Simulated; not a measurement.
# AlCl3 (aluminium trichloride (monomer)) at 6 levels

Aim: a comparison of 6 runs (HF/STO-3G, HF/3-21G, HF/def2-TZVP, B3LYP/6-31G*, CAM-B3LYP/pcseg-2, MP2/def2-TZVP) of AlCl3 (aluminium trichloride (monomer)). 

Program for the calculation: unnamed code.

8 further runs of the same task are left out: 3 for a known fault of the program, 2 that didn't finish, 3 set aside as unsound or not needed. Runs told in other sessions of the task aren't counted.

**Experimental background.**

The AlCl₃ monomer is a planar molecule of D₃h symmetry, in which three equivalent polar Al–Cl bonds surround an aluminium atom that is short of an electron pair and therefore readily forms the chlorine-bridged dimer Al₂Cl₆.

For the length of these bonds, one reference work gives 2.063 Å from gas electron diffraction [5] and another gives 206.8 pm (2.068 Å) [4], a difference of 0.005 Å. The electron-diffraction distance is averaged over thermal vibration and so exceeds the equilibrium distance of a static calculation, by roughly 0.01 Å.

The valence orbitals appear in the gas-phase photoelectron spectrum, for which a reference work lists six bands. The first four, at 12.01, 12.47, 12.73 and 13.33 eV, are assigned to chlorine π orbitals, and the last two, at 14.04 and 15.97 eV, to σ-bonding orbitals [3]. This count matches the symmetry: in D₃h the six chlorine π orbitals form four levels, two of them doubly degenerate, and the three σ-bonding orbitals form two levels, one of them doubly degenerate. The π bands span 1.32 eV, and the two σ bands lie 1.93 eV apart.

The enthalpy of formation of the gaseous monomer from the elements is given in compilations as −584.50 kJ/mol [1] and −583.2 kJ/mol [2], which differ by 1.3 kJ/mol. Both refer to one mole of AlCl₃ units as separate molecules, so the energy released on dimerisation is not included.

Sources

[1] a printed reference work, on thermochemical data of aluminium and boron compounds
[2] a printed reference work, on standard thermodynamic data of inorganic compounds
[3] a printed reference work, on photoelectron spectra of gaseous metal halides and oxides
[4] a printed reference work, on bond lengths and angles of period 3 molecules
[5] a printed reference work, on gas-phase structures of small inorganic molecules

The runs below aren't set against these values.

### Step 1. The molecule

The species is AlCl3 (4 atoms), meant as a singlet with charge 0. As SMILES, `Cl[Al](Cl)Cl`. The shape is that of a PBE0-D4/def2-TZVP optimisation.

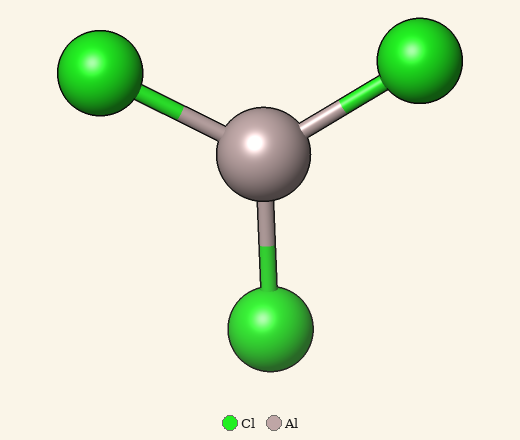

The structure, seen from a chosen angle (chlorine green, aluminium light grey).

### Step 2. Energy and forces at HF/STO-3G (run 1)

Input file molecule.yaml:

```yaml
crystal:
  periodic: [false, false, false]
  atoms:
    - {symbol: Cl, position_ang: [-1.135050, -0.108440, 1.726210]}
    - {symbol: Al, position_ang: [0.000010, 0.000000, -0.000020]}
    - {symbol: Cl, position_ang: [1.741960, -1.104030, -0.163630]}
    - {symbol: Cl, position_ang: [-0.606920, 1.212480, -1.562570]}
basis:
  gaussian:
    orbitals: STO-3G
hamiltonian:
  xc: hf
accuracy: high
output:
  forces: true
  orbitals: {seedname: orbitals}
```

Command:

```sh
dft run molecule.yaml --threads 1 --pin off --max-ram 3480MiB --events-out events.jsonl --progress --plain --runs-dir runs
```

The program printed:

```text
Warning: RAYON_NUM_THREADS=1 ignored (pool sized by the plan → 1); use --threads N
Functional definition: HF
  name "HF"
  exchange = exact_x
  correlation = 0
678 factors; integrals over basis functions are off by at most 1.4e-8 eV
mean field evaluation 1: about -43617.9205 eV, gradient 2.4e1 eV
mean field evaluation 2: about -43617.9379 eV, gradient 2.4e1 eV
mean field evaluation 4: about -43620.5758 eV, gradient 4.6e-1 eV
mean field evaluation 8: about -43620.5756 eV, gradient 4.5e-6 eV
mean field -43620.57557869 eV, -1603.0265854289 hartree, gradient 9.1e-8 eV, S^2 0.000000; 0 other end points of the search recorded, 0 dependent functions left out
the calculation of the forces begins
reference -43620.57557869 eV, -1603.0265854289 hartree; 32, 32 occupied and 4, 4 virtual orbitals, 678 factors
Total energy: -43620.57557869 eV, -1603.0265854289 hartree
Atom 0 at    -1.135050    -0.108440     1.726210 Å, force     0.256324     0.024477    -0.389817 eV/Å
Atom 1 at     0.000010     0.000000    -0.000020 Å, force     0.000083     0.000010    -0.000077 eV/Å
Atom 2 at     1.741960    -1.104030    -0.163630 Å, force    -0.393650     0.249536     0.036870 eV/Å
Atom 3 at    -0.606920     1.212480    -1.562570 Å, force     0.137243    -0.274023     0.353025 eV/Å
Dipole moment:     0.000024    -0.000005    -0.000041 e Å
```

Run time: 0.92 s. Hardware: 1 thread of Arm Neoverse V1, shared host.

### Step 3. Energy and gradient at HF/3-21G (run 2)

Input file input.yaml:

```yaml
crystal:
  periodic: [false, false, false]
  atoms:
    - {symbol: Cl, position_ang: [-1.135050, -0.108440, 1.726210]}
    - {symbol: Al, position_ang: [0.000010, 0.000000, -0.000020]}
    - {symbol: Cl, position_ang: [1.741960, -1.104030, -0.163630]}
    - {symbol: Cl, position_ang: [-0.606920, 1.212480, -1.562570]}
basis:
  gaussian:
    orbitals: 3-21G.json
hamiltonian:
  xc: hf
accuracy: high
output: {forces: true, orbitals: {seedname: orbitals}}
```

The basis set 3-21G is read from a file made from the Basis Set Exchange's data (not shown).

Command:

```sh
dft run input.yaml --threads 1 --pin off --max-ram 3480MiB --events-out events.jsonl --progress --plain --runs-dir runs
```

The program printed:

```text
Warning: RAYON_NUM_THREADS=1 ignored (pool sized by the plan → 1); use --threads N
[... 4 set-up lines as earlier in the session ...]
1118 factors; integrals over basis functions are off by at most 3.2e-9 eV
mean field evaluation 1: about -43882.1765 eV, gradient 1.8e1 eV
mean field evaluation 2: about -43882.1812 eV, gradient 1.8e1 eV
mean field evaluation 4: about -43883.4486 eV, gradient 8.2e-1 eV
mean field evaluation 8: about -43883.4529 eV, gradient 2.7e-4 eV
mean field -43883.45292556 eV, -1612.6871497417 hartree, gradient 1.9e-8 eV, S^2 0.000000; 0 other end points of the search recorded, 0 dependent functions left out
the calculation of the forces begins
reference -43883.45292556 eV, -1612.6871497417 hartree; 32, 32 occupied and 20, 20 virtual orbitals, 1118 factors
Total energy: -43883.45292556 eV, -1612.6871497417 hartree
Atom 0 at    -1.135050    -0.108440     1.726210 Å, force    -1.037067    -0.099089     1.577206 eV/Å
Atom 1 at     0.000010     0.000000    -0.000020 Å, force     0.000150    -0.000002    -0.000185 eV/Å
Atom 2 at     1.741960    -1.104030    -0.163630 Å, force     1.591267    -1.008487    -0.149553 eV/Å
Atom 3 at    -0.606920     1.212480    -1.562570 Å, force    -0.554350     1.107578    -1.427468 eV/Å
Dipole moment:     0.000021    -0.000004    -0.000036 e Å
```

Run time: 1.6 s. Hardware: 1 thread of Arm Neoverse V1, shared host; peak memory 0.12 GiB.

Run 3 isn't shown in full; the table further down has it.

### Step 4. Energy and forces at B3LYP/6-31G(d) (spherical functions) (run 4)

Input file in.yaml:

```yaml
basis:
  gaussian:
    orbitals: 6-31G_st_-spherical.json
crystal:
  periodic: [false, false, false]
  atoms:
    - {symbol: Cl, position_ang: [-1.135050, -0.108440, 1.726210]}
    - {symbol: Al, position_ang: [0.000010, 0.000000, -0.000020]}
    - {symbol: Cl, position_ang: [1.741960, -1.104030, -0.163630]}
    - {symbol: Cl, position_ang: [-0.606920, 1.212480, -1.562570]}
hamiltonian:
  xc: {name: B3LYP}
accuracy: high
output:
  forces: true
  orbitals: {seedname: orbitals}
```

The basis set 6-31G* is read from a file made from the Basis Set Exchange's data (not shown).

Command:

```sh
dft run in.yaml --threads 1 --pin off --max-ram 3480MiB --events-out events.jsonl --progress --plain --runs-dir runs
```

The program printed:

```text
Warning: RAYON_NUM_THREADS=1 ignored (pool sized by the plan → 1); use --threads N
Functional definition: B3LYP
  name "B3LYP"
  parameter a0 = 0.2
  parameter ax = 0.72
  parameter ac = 0.81
  exchange = (1 - a0 - ax)*slater_x + ax*b88_x + a0*exact_x
  correlation = (1 - ac)*vwn_rpa_c + ac*lyp_c
1398 factors; integrals over basis functions are off by at most 3.7e-9 eV
mean field evaluation 1: about -44168.7986 eV, gradient 2.0e1 eV
mean field evaluation 2: about -44168.5496 eV, gradient 2.3e1 eV
mean field evaluation 4: about -44170.0362 eV, gradient 2.6e-1 eV
mean field evaluation 8: about -44170.1127 eV, gradient 4.7e-3 eV
mean field evaluation 16: about -44170.1127 eV, gradient 5.6e-8 eV
mean field -44170.11268856 eV, -1623.2217017270 hartree, gradient 4.1e-8 eV, S^2 0.000000; 0 other end points of the search recorded, 0 dependent functions left out
the calculation of the forces begins
reference -44170.11272585 eV, -1623.2217030974 hartree; 32, 32 occupied and 40, 40 virtual orbitals, 1398 factors
Total energy: -44170.11272585 eV, -1623.2217030974 hartree
Atom 0 at    -1.135050    -0.108440     1.726210 Å, force    -0.199624    -0.019081     0.303599 eV/Å
Atom 1 at     0.000010     0.000000    -0.000020 Å, force     0.000087     0.000006    -0.000096 eV/Å
Atom 2 at     1.741960    -1.104030    -0.163630 Å, force     0.306135    -0.193992    -0.028831 eV/Å
Atom 3 at    -0.606920     1.212480    -1.562570 Å, force    -0.106598     0.213067    -0.274672 eV/Å
Dipole moment:     0.000012    -0.000003    -0.000021 e Å
```

Run time: 11 s. Hardware: 1 thread of Arm Neoverse V1, shared host; peak memory 0.22 GiB.

Run 5 isn't shown in full; the table further down has it.

### Step 5. Energy and forces at MP2/def2-TZVP (run 6)

Edit molecule.yaml of step 2 so:

```diff
@@ -9,8 +9,7 @@
   gaussian:
-    orbitals: STO-3G
-hamiltonian:
-  xc: hf
+    orbitals: def2-TZVP
+correlation:
+  method: mp2
+  frozen_orbitals: {Al: 5, Cl: 5}
+output: {forces: true, orbitals: {seedname: orbitals}}
 accuracy: high
-output:
-  forces: true
-  orbitals: {seedname: orbitals}
```

Command:

```sh
dft run molecule.yaml --threads 1 --pin off --max-ram 3480MiB --events-out events.jsonl --progress --plain --runs-dir runs
```

The program printed:

```text
Warning: RAYON_NUM_THREADS=1 ignored (pool sized by the plan → 1); use --threads N
[... 4 set-up lines as earlier in the session ...]
2268 factors; integrals over basis functions are off by at most 8.8e-9 eV
mean field evaluation 1: about -44099.7642 eV, gradient 1.9e1 eV
mean field evaluation 2: about -44100.0386 eV, gradient 2.0e1 eV
mean field evaluation 4: about -44101.2736 eV, gradient 1.5e0 eV
mean field evaluation 8: about -44101.3065 eV, gradient 3.9e-5 eV
mean field evaluation 16: about -44101.3066 eV, gradient 1.2e-8 eV
mean field -44101.30656800 eV, -1620.6931234347 hartree, gradient 2.1e-8 eV, S^2 0.000000; 0 other end points of the search recorded, 0 dependent functions left out
20 core orbitals not correlated: weight in the atoms' cores, before any rotation towards them, 1.000 or more for the frozen orbitals, at most 0.000 for the correlated occupied ones
reference -44101.30656800 eV, -1620.6931234347 hartree; 12, 12 occupied and 116, 116 virtual orbitals, 2268 factors
second order -16.76463089 eV of doubles, -0.00000000 eV of singles
the calculation of the forces begins
Total energy: -44118.07119888 eV, -1621.3092122562 hartree
Atom 0 at    -1.135050    -0.108440     1.726210 Å, force    -0.054035    -0.005172     0.082183 eV/Å
Atom 1 at     0.000010     0.000000    -0.000020 Å, force     0.000076     0.000007    -0.000076 eV/Å
Atom 2 at     1.741960    -1.104030    -0.163630 Å, force     0.082705    -0.052382    -0.007852 eV/Å
Atom 3 at    -0.606920     1.212480    -1.562570 Å, force    -0.028746     0.057547    -0.074256 eV/Å
Dipole moment:     0.000011    -0.000003    -0.000020 e Å
```

Wall time 33 s (1 thread of Arm Neoverse V1, shared host); peak memory 0.56 GiB.

### Step 6. All runs side by side

```csv
run,level,frozen core orbitals,energy (Eh),dipole moment (D),HOMO energy (eV),LUMO energy (eV),wall time
1,HF/STO-3G,–,-1603.026585,0.00,-11.14,5.73,0.92 s
2,HF/3-21G,–,-1612.687150,0.00,-13.18,0.97,1.6 s
3,HF/def2-TZVP,–,-1620.693123,0.00,-12.69,1.81,17 s
4,B3LYP/6-31G* (spherical functions),–,-1623.221703,0.00,-9.06,-1.64,11 s
5,CAM-B3LYP/pcseg-2,–,-1623.374969,0.00,-10.82,-0.38,28 s
6,MP2/def2-TZVP,20,-1621.309212,0.00,-12.69,1.81,33 s
```

### Step 7. Results

```
                                           quantity           value
                                run 6: total energy  -1621.30921 Eh
          run 6: dipole moment (correlated density)          0.00 D
         run 6: HOMO energy (Hartree–Fock orbitals)       -12.69 eV
         run 6: LUMO energy (Hartree–Fock orbitals)         1.81 eV
       run 6: HOMO–LUMO gap (Hartree–Fock orbitals)        14.50 eV
run 6: correlation energy (20 core orbitals frozen)      -616.1 mEh
                    run 6: largest force on an atom      0.098 eV/Å
```

What this shows: Over runs 1, 2, 3, 4, 5 the HOMO–LUMO gap runs from 7.42 eV (B3LYP/6-31G*) to 16.88 eV (HF/STO-3G). The two ends differ in method and basis. Totals of different functionals can't be ranked against each other. In run 1 the basis is minimal, so the values are rough. All runs together took 91 s, the longest 33 s.
